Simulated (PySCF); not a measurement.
# SiH2 (SMILES [H][Si][H]) at wB97X-V/SBKJC (core potential)

Aim: the energy change on altering one bond length of SiH2 at wB97X-V/SBKJC (core potential), from 2 runs. 

The results are computed with PySCF 2.14.0.

9 further runs of the same task are left out: 9 set aside as unsound or not needed.

**What is known from experiment.**

Silylene is a bent molecule with a singlet ground state, in which silicon keeps a lone pair of largely s character and binds the two hydrogens mainly through its p orbitals, so that the H–Si–H angle lies close to a right angle. Reference works give this angle as 92.5° [1] and, for the effective r₀ structure, 92.1° [4]; the Si–H bond length is given as 0.1516 nm [1].

The compiled rotational constants of the ground vibrational level are A₀ = 8.096 cm⁻¹, B₀ = 7.021 cm⁻¹ and C₀ = 3.700 cm⁻¹ [4]. Zero-point motion lowers them slightly, by roughly 2% or less, from the constants of the static equilibrium geometry.

The lone pair also governs the lowest singlet excitation, Ã ¹B₁ ← X̃¹A₁, which promotes one of its electrons into the empty out-of-plane p orbital. Laser-induced fluorescence in silane or disilane plasmas uses excitation at 580 nm [5]. This wavelength pumps a single vibronic band, and is neither an absorption maximum nor a vertical excitation energy.

For the energy of forming the molecule from the elements, a reference work gives an enthalpy of 273 ± 2 kJ/mol for the singlet at 298 K [3]. Older compiled values are lower: kinetic work is quoted at 243, 248, 254 ± 5 and 256 ± 5 kJ/mol [1], and another compilation gives 245.2 ± 15 kJ/mol at 298 K [2]. Later work supports a value near 273 kJ/mol, which is therefore the one to set beside a calculation. The comparison requires the singlet state, since the triplet lies well above it. As compiled figures, these values suit a general check of structure and energetics better than a fine test of method.

Sources

[1] a printed reference work, on structures and heats of formation of silylenes
[2] a printed reference work, on heats of formation of free radicals
[3] a printed reference work, on enthalpies of formation of free radicals
[4] a printed reference work, on rotational constants and geometry of small molecules
[5] a printed reference work, on laser-induced fluorescence detection of plasma species

The runs below aren't set against these values.

## 1. Starting point

The species is SiH2 (3 atoms), meant as a singlet with charge 0. SMILES: `[H][Si][H]`. The shape is that of a GFN2-xTB optimisation.

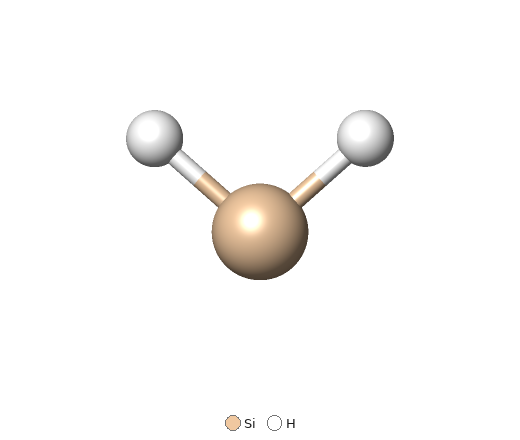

The structure, seen from a chosen angle (silicon light orange, hydrogen white).

## 2. The energy at wB97X-V/SBKJC (core potential)

Input file job.py:

```python
from pyscf import gto, dft

system = gto.M(
    atom='''
Si     0.005220    -0.008160    -0.655700
H      1.110230    -0.020010     0.337410
H     -1.115450     0.028170     0.318290
''',
    spin=0,
    verbose=3,
    max_memory=1860,
    charge=0,
    ecp={'Si': 'sbkjc'},
    basis='sbkjc',
)

myscf = dft.RKS(system)
myscf.xc = 'wb97x-v'
myscf.grids.level = 5
myscf.nlcgrids.level = 1
myscf.conv_tol = 1e-10
myscf.kernel()
if not myscf.converged:
    myscf = myscf.newton().run(myscf.mo_coeff, myscf.mo_occ)

e_final = myscf.e_tot
print('E = %.10f Eh' % e_final)
```

Launch:

```
OMP_NUM_THREADS=1 python job.py
```

Output:

```text
converged SCF energy = -4.94456661291588
E = -4.9445666129 Eh
```

Wall time 4.5 s (1 thread of Arm Neoverse V2, shared host); peak memory 0.15 GiB.

## 3. The distorted shape

Input file job.py:

```python
from pyscf import gto, dft

mol = gto.M(
    atom='''
Si     1.068702    -0.049745    -2.159345
H      3.156869    -0.072138    -0.282639
H     -2.107895     0.053234     0.601481
''',
    spin=0,
    charge=0,
    unit='bohr',
    basis='sbkjc',
    max_memory=1860,
    verbose=3,
    ecp={'Si': 'sbkjc'},
)

ks = dft.RKS(mol, xc='wb97x-v')
ks.conv_tol = 1e-10
ks.nlcgrids.level = 1
ks.grids.level = 5
ks.kernel()
if not ks.converged:
    ks = ks.newton().run(ks.mo_coeff, ks.mo_occ)

e_tot = ks.e_tot
print(f'total energy: {e_tot:.8f} hartree')
```

Launch:

```
OMP_NUM_THREADS=1 python job.py
```

Output:

```text
converged SCF energy = -4.89359675910641
total energy: -4.89359676 hartree
```

Run time: 5.1 s. Hardware: 1 thread of Arm Neoverse V2, shared host; peak memory 0.15 GiB.

## 4. Results

At wB97X-V/SBKJC (core potential):

| quantity | value |
| --- | --- |
| first shape: total energy | -4.94457 Eh |
| first shape: dipole moment | 1.61 D |
| first shape: HOMO energy | -8.67 eV |
| first shape: LUMO energy | -1.05 eV |
| first shape: HOMO–LUMO gap | 7.62 eV |
| distorted shape: total energy | -4.89360 Eh |
| distorted shape: dipole moment | 1.52 D |
| distorted shape: HOMO energy | -8.83 eV |
| distorted shape: LUMO energy | -1.39 eV |
| distorted shape: HOMO–LUMO gap | 7.44 eV |
| energy change with the Si1–H3 bond stretched from 1.485 to 2.228 Å | 1.387 eV |

What this shows: With the Si1–H3 bond stretched from 1.485 to 2.228 Å the energy rises by 1.39 eV (134 kJ/mol). The first shape isn't relaxed at this level, so the change isn't measured from a minimum. Mulliken charges (first shape) run from -0.13 on H2 to +0.25 on Si1. Mulliken charges (distorted shape) run from -0.14 on H2 to +0.26 on Si1; they depend strongly on the basis.
